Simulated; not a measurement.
# CH₆Si: ionisation energy by level of theory

Aim: the vertical ionisation energy of CH₆Si, as cation minus neutral at the neutral's geometry, on several levels, and how well −ε(HOMO) stands in for it.

Program: an electronic-structure code, Gaussian basis. Level of theory: unrestricted cation, the program's frozen cores in correlated methods. These are calculated values, not measurements.

The runs, in order: UKS PBE-D4/def2-TZVPP; UKS r2SCAN-D4/def2-TZVPP; UKS PBE0-D4/def2-TZVPP; UKS B3LYP-D4/def2-TZVPP; UKS wB97X-V/def2-TZVPP; UKS wB97M-V/def2-TZVPP; UKS B2PLYP/def2-TZVPP; UHF-CCSD(T)/def2-TZVPP; UHF-MP2/def2-QZVPP; extrapolation to the limit; then −ε(HOMO) from the neutral's earlier runs with LDA (SPW92), PBE-D4, revPBE-D4, BLYP-D4, r2SCAN-D4, B97M-V, PBE0-D4, B3LYP-D4, r2SCANh-D4, r2SCAN0-D4, HSE06-D4, BHLYP-D4, CAM-B3LYP-D4, LC-ωPBE, ωB97X-V, ωB97M-V.

1 further run of the same task is left out (it didn't finish).

### 1 Structure used throughout

An earlier PBE0-D4 in a triple-zeta def2 set relaxation fixed the geometry.

SMILES `C[SiH3]`, 8 atoms, charge 0, spin multiplicity 1.

Atoms are counted from 1 here; the program's logs count them from 0.

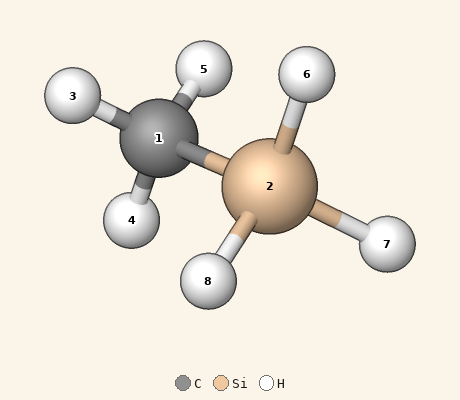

The structure; carbon grey, silicon light orange, hydrogen white; atoms are numbered from 1 in the order of the file.

### 2 Cation, UKS PBE-D4/def2-TZVPP

in.yaml reads:

```yaml
crystal:
  periodic: [false, false, false]
  atoms:
    - {symbol: C, position_ang: [-0.169989, 0.232649, -0.947362]}
    - {symbol: Si, position_ang: [0.173933, -0.221708, 0.834524]}
    - {symbol: H, position_ang: [-1.229034, 0.105715, -1.182287]}
    - {symbol: H, position_ang: [0.406739, -0.398799, -1.626717]}
    - {symbol: H, position_ang: [0.098484, 1.273513, -1.140750]}
    - {symbol: H, position_ang: [-0.614764, 0.638065, 1.758206]}
    - {symbol: H, position_ang: [1.616791, -0.045602, 1.153256]}
    - {symbol: H, position_ang: [-0.190161, -1.640832, 1.095229]}
basis:
  gaussian: {orbitals: def2-TZVPP}
total_charge: 1
magnetization: {spin_polarized: true, initial_magnetization: 1}
hamiltonian: {xc: pbe, dispersion: d4}
```

Run with:

```console
> dft run in.yaml --threads 4 --pin off --events-out ev --progress --plain --max-ram 10444MiB
```

The runs that follow: Cation, UKS r2SCAN-D4/def2-TZVPP; Cation, UKS PBE0-D4/def2-TZVPP; Cation, UKS B3LYP-D4/def2-TZVPP; Cation, UKS wB97X-V/def2-TZVPP; Cation, UKS wB97M-V/def2-TZVPP; Cation, UKS B2PLYP (frozen core)/def2-TZVPP; Cation, UHF-CCSD(T)/def2-TZVPP; Cation, UHF-MP2/def2-QZVPP.

Q: Predict the results of all the runs planned. Wanted: ionisation energy, CCSD(T)/CBS; nearest functional by difference; nearest −ε(HOMO); −ε(HOMO) of PBE; T1 of the cation.

The runs gave:

```
                        quantity               value
  ionisation energy, CCSD(T)/CBS            11.84 eV
nearest functional by difference  ωB97M-V (-0.13 eV)
                nearest −ε(HOMO)  ωB97X-V (-0.18 eV)
                 −ε(HOMO) of PBE             7.91 eV
                T1 of the cation               0.016
```

What this shows: By cation minus neutral, the functionals miss by 0.56 eV at most. The PBE orbital energy is 3.9 eV too small: a semilocal HOMO is no ionisation energy. Among orbital estimates ωB97X-V comes nearest. Hartree-Fock falls 1.10 eV short, as the neutral has more correlation energy than the cation.

**Sources of the measured values.**

Methylsilane is a symmetric rotor whose threefold axis runs along the C–Si bond. A compilation of rotational spectroscopy gives the rotational constant B, perpendicular to that axis, as 10968.96 MHz [5]. The compiled C–Si bond length is 1.867 Å [4], and the compiled electric dipole moment of the gas-phase molecule is 0.735 D [1].

The gas-phase heat of formation from the elements is listed as −8.0 kcal/mol, a compiled experimental value [3]. For breaking one Si–H bond to give CH₃SiH₂ and H, a reference work lists an enthalpy of 374.9 kJ/mol at 298 K [6]; this is an older value, and later work puts it higher. Zero-point energy, only partly offset by thermal terms, places this enthalpy roughly 20 kJ/mol below the static bond energy.

Fragmentation on ionization was studied in the gas phase by electron impact with the retarding potential difference method. The compiled appearance energies are 11.45 ± 0.05 eV for CH₄Si⁺, formed with loss of H₂, 11.80 ± 0.05 eV for CH₅Si⁺, formed with loss of H, and 14.05 ± 0.05 eV for CH₃Si⁺, formed with loss of H₂ and H [2]. Among these three channels, loss of H₂ thus opens first, 0.35 eV below loss of a hydrogen atom. These energies are onsets of ion formation, not adiabatic reaction energies.

Sources

[1] a printed reference work, on gas-phase electric dipole moments of small molecules
[2] a printed reference work, on ionization and appearance potentials of silicon compounds
[3] a printed reference work, on calculated and experimental heats of formation of molecules
[4] a printed reference work, on pi bonding and geometry of small molecules
[5] a printed reference work, on rotational energy levels of symmetric rotor molecules
[6] a printed reference work, on bond dissociation energies of polyatomic molecules

Cost: 28 of the runs behind this (inputs of 8 atoms) took 0.4 to 16 s of wall time each (median 1.8 s), on 4 threads of Arm Neoverse V2. Of these: BLYP-D4/def2-TZVPP single point, 0.65 s; LC-wPBE/def2-TZVPP single point, 0.75 s; r2SCANh-D4/def2-TZVPP single point, 1.2 s; MP2/def2-QZVPP single point, 3.5 s; PBE0-D4/def2-TZVPP, 11 s; MP2/def2-QZVPP, 16 s. This isn't a like-for-like benchmark. The hosts were shared with other jobs. The program was a development build.
